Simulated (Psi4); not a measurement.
**SVWN5/cc-pVTZ run of SiH3Br (SMILES [H][Si]([H])([H])Br)**

Aim: the energy change on altering one bond length of SiH3Br at SVWN5/cc-pVTZ, from 2 runs. 

Program for the calculation: Psi4 1.11.

3 further runs of the same task are left out: 3 that didn't finish.

**What is known from experiment.**

All values here refer to gaseous SiH₃Br and are taken from reference compilations.

Microwave spectroscopy gives the Si–Br bond length. One compilation lists 2.210 Å [4]; another lists 2.209 Å [3], an old value that is labelled as an equilibrium length but is probably an effective one. An effective length includes zero-point motion and would normally exceed the minimum-energy distance by a few thousandths of an ångström, more than the difference between the two entries.

Four of the molecule's six fundamentals, all from vibrational spectroscopy, are given here. The two Si–H stretches nearly coincide, with the symmetric ν₁ (a₁) at 2200 cm⁻¹ and the degenerate ν₄ (e) at 2196 cm⁻¹ [2]. The symmetric SiH₃ deformation ν₂ (a₁) lies at 930 cm⁻¹, and the Si–Br stretch ν₃ (a₁) at 430 cm⁻¹ [2]. These are observed transitions, not harmonic frequencies. Anharmonicity matters most for the Si–H stretches, whose harmonic wavenumbers lie higher by roughly 80 cm⁻¹, far more than the separation of ν₁ and ν₄.

Gas-phase measurement of the electric dipole moment gives a total of 1.33 ± 0.03 D [1].

Photoelectron spectroscopy of the gas gives a Si 2p binding energy of 108.0 eV [5], quoted as one energy for the 2p level as a whole.

Sources

[1] a printed reference work, on gas-phase electric dipole moments of inorganic molecules
[2] a printed reference work, on vibrational frequencies of small polyatomic molecules
[3] a printed reference work, on microwave rotational spectra and molecular bond lengths
[4] a printed reference work, on gas-phase molecular structures of inorganic molecules
[5] a printed reference work, on core-level binding energies from photoelectron spectroscopy

The runs below aren't set against these values.

### 1 The molecule

The species is SiH3Br (5 atoms), meant as a singlet with charge 0. As SMILES, `[H][Si]([H])([H])Br`. The shape is that of a GFN2-xTB optimisation.

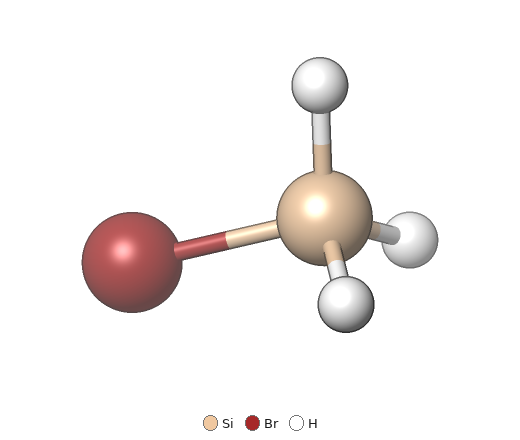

The structure, seen from a chosen angle (silicon light orange, bromine red, hydrogen white).

### 2 The energy at SVWN5/cc-pVTZ

Input file input.inp:

```
memory 1600 mb

molecule {
  0 1
  Si
  Br 1 R2
  H 1 R3 2 A3
  H 1 R4 3 A4 2 D4
  H 1 R5 4 A5 3 D5

  R2 = 2.210396
  R3 = 1.453598
  A3 = 105.55095
  R4 = 1.45351
  A4 = 113.03313
  D4 = 114.95651
  R5 = 1.453458
  A5 = 113.04727
  D5 = -130.02974
  units angstrom
  symmetry c1
  no_reorient
  no_com
}

set {
  basis cc-pVTZ
  reference rks
  puream true
  e_convergence 1e-09
  d_convergence 1e-08
  scf_type pk
  dft_radial_points 99
  dft_spherical_points 590
}

e, wfn = energy('scf', dft_functional={"name": "SVWN5", "x_functionals": {"LDA_X": {}}, "c_functionals": {"LDA_C_VWN": {}}}, return_wfn=True)
oeprop(wfn, 'WIBERG_LOWDIN_INDICES', 'QUADRUPOLE', 'MULLIKEN_CHARGES')
```

Started as:

```bash
$ psi4 -n 1 input.inp input.out
```

input.out (excerpt; [...] marks lines left out):

```text
[...]
  Running in c1 symmetry.
[...]
  Nuclear repulsion =  152.061522797583905
[...]
  Multiplicity = 1
[...]
  Nalpha       = 26
  Nbeta        = 26
[...]
    Number of basis functions: 119
[...]
   @RKS iter   1: -2860.46216376967232   -1.18131e+00   1.06407e-02 DIIS/ADIIS
[...]
   @RKS iter  10: -2860.80319584716290   -3.18323e-11   7.25790e-09 DIIS
[...]
    Orbital Energies [Eh]
    ---------------------
    Doubly Occupied:
       1A   -480.200597     2A    -65.168371     3A    -61.733680
       4A    -55.708775     5A    -55.706122     6A    -55.706121
       7A     -8.378416     8A     -6.273356     9A     -6.265573
      10A     -6.265571    11A     -5.056197    12A     -3.499537
      13A     -3.495180    14A     -3.495180    15A     -2.498434
      16A     -2.496217    17A     -2.496216    18A     -2.490401
      19A     -2.490401    20A     -0.719508    21A     -0.506863
      22A     -0.347381    23A     -0.347352    24A     -0.337945
      25A     -0.265355    26A     -0.265319
[...]
  @RKS Final Energy: -2860.80319584716290
   => Energetics <=
    Nuclear Repulsion Energy =            152.0615227975839048
    One-Electron Energy =               -4287.9150780310110349
    Two-Electron Energy =                1383.5958196861261058
    DFT Exchange-Correlation Energy =    -108.5454602998620857
    Empirical Dispersion Energy =           0.0000000000000000
    VV10 Nonlocal Energy =                  0.0000000000000000
    Total Energy =                      -2860.8031958471628968
[...]
 Multipole Moments:
 ------------------------------------------------------------------------------------
     Multipole            Electronic (a.u.)      Nuclear  (a.u.)        Total (a.u.)
 ------------------------------------------------------------------------------------
 L = 1.  Multiply by 2.5417464519 to convert [e a0] to [Debye]
 Dipole X            :          0.0009194           -0.0007254            0.0001940
 Dipole Y            :         -0.0017284            0.0013781           -0.0003502
 Dipole Z            :         10.2927817          -10.9110437           -0.6182620
 Magnitude           :                                                    0.6182621
 L = 2.  Multiply by 1.3450342976 to convert [e a0^2] to [Debye ang]
 Quadrupole XX       :        -35.5447915           10.4978027          -25.0469888
 Quadrupole XY       :          0.0005528           -0.0007625           -0.0002097
[...]
  Mulliken Charges: (a.u.)
   Center  Symbol    Alpha    Beta     Spin     Total
       1    SI     6.98944  6.98944  0.00000  0.02113
       2    BR    17.58610 17.58610  0.00000 -0.17219
       3     H     0.47482  0.47482  0.00000  0.05035
       4     H     0.47482  0.47482  0.00000  0.05036
       5     H     0.47482  0.47482  0.00000  0.05036
   Total alpha = 26.00000, Total beta = 26.00000, Total charge = -0.00000
  Wiberg Bond Indices using Orthogonal Lowdin Orbitals:
[...]
```

Wall time 87 s (1 thread of Intel Xeon Platinum 8259CL at 2.50GHz (Skylake/Cascade Lake), shared host); peak memory 1.5 GiB.

### 3 The distorted shape: energy and forces at SVWN5/cc-pVTZ

Input file job.in:

```
memory 1600 mb

molecule system {
  0 1
  Si     0.835903     1.454714     0.271930
  Br     0.850733     1.433084     2.482170
  H      2.233633     1.463734    -0.127090
  H      0.129673     2.668614    -0.102740
  H     -0.699650    -1.208820    -0.606880
  units angstrom
  symmetry c1
  no_reorient
  no_com
}

set basis cc-pVTZ
set puream true
set e_convergence 1e-09
set d_convergence 1e-08
set scf_type pk
set dft_radial_points 99
set dft_spherical_points 590

E, wfn = gradient('scf', dft_functional={"name": "SVWN5", "x_functionals": {"LDA_X": {}}, "c_functionals": {"LDA_C_VWN": {}}}, return_wfn=True)
oeprop(wfn, 'MAYER_INDICES', 'LOWDIN_CHARGES', 'DIPOLE')
```

Started as:

```bash
$ psi4 -n 1 job.in job.out
```

job.out (excerpt; [...] marks lines left out):

```text
[...]
  Running in c1 symmetry.
[...]
  Nuclear repulsion =  147.099429402701475
[...]
  Multiplicity = 1
[...]
  Nalpha       = 26
  Nbeta        = 26
[...]
    Number of basis functions: 119
[...]
   @RKS iter   1: -2860.12963362597520   -1.02196e+00   1.10758e-02 ADIIS/DIIS
[...]
   @RKS iter  18: -2860.65712672698282   -4.09273e-12   7.14013e-10 DIIS
[...]
  @RKS Final Energy: -2860.65712672698282
   => Energetics <=
    Nuclear Repulsion Energy =            147.0994294027014746
    One-Electron Energy =               -4276.7786371835009049
    Two-Electron Energy =                1377.3902157501609054
    DFT Exchange-Correlation Energy =    -108.3681346963438017
    Empirical Dispersion Energy =           0.0000000000000000
    VV10 Nonlocal Energy =                  0.0000000000000000
    Total Energy =                      -2860.6571267269828240
[...]
  -Total Gradient:
     Atom            X                  Y                   Z
    ------   -----------------  -----------------  -----------------
       1        0.016628667069     0.029417494085    -0.011644543422
       2        0.000865105879     0.001401068003     0.002664821708
       3       -0.013527488635     0.003219786442     0.007899873527
       4        0.009786033488    -0.010153416224     0.007598158639
       5       -0.013754471768    -0.023888541691    -0.006525443951
[...]
 Multipole Moments:
 ------------------------------------------------------------------------------------
     Multipole            Electronic (a.u.)      Nuclear  (a.u.)        Total (a.u.)
 ------------------------------------------------------------------------------------
 L = 1.  Multiply by 2.5417464519 to convert [e a0] to [Debye]
 Dipole X            :        -81.1659500           81.5264757            0.3605257
 Dipole Y            :       -138.1625911          138.7955916            0.6330005
 Dipole Z            :       -169.9177249          169.7848248           -0.1329001
 Magnitude           :                                                    0.7404936
[...]
```

Wall time 5.1 min (1 thread of Intel Xeon Platinum 8259CL at 2.50GHz (Skylake/Cascade Lake), shared host); peak memory 1.5 GiB.

### 4 Results

At SVWN5/cc-pVTZ:

| quantity | value |
| --- | --- |
| first shape: total energy | -2860.80320 Eh |
| first shape: dipole moment | 1.57 D |
| first shape: HOMO energy | -7.22 eV |
| first shape: LUMO energy | -1.44 eV |
| first shape: HOMO–LUMO gap | 5.78 eV |
| distorted shape: total energy | -2860.65713 Eh |
| distorted shape: dipole moment | 1.88 D |
| distorted shape: HOMO energy | -6.01 eV |
| distorted shape: LUMO energy | -4.64 eV |
| distorted shape: HOMO–LUMO gap | 1.37 eV |
| distorted shape: largest force on an atom | 1.838 eV/Å |
| energy change with the Si1–H5 bond stretched from 1.453 to 3.198 Å | 3.975 eV |

One bond (distorted shape) is far stretched, which a spin-restricted single reference describes badly; a broken-symmetry solution may lie lower. With the Si1–H5 bond stretched from 1.453 to 3.198 Å the energy rises by 3.97 eV (384 kJ/mol). The first shape isn't relaxed at this level, so the change isn't measured from a minimum. A restricted reference can't describe the breaking bond well at this length.
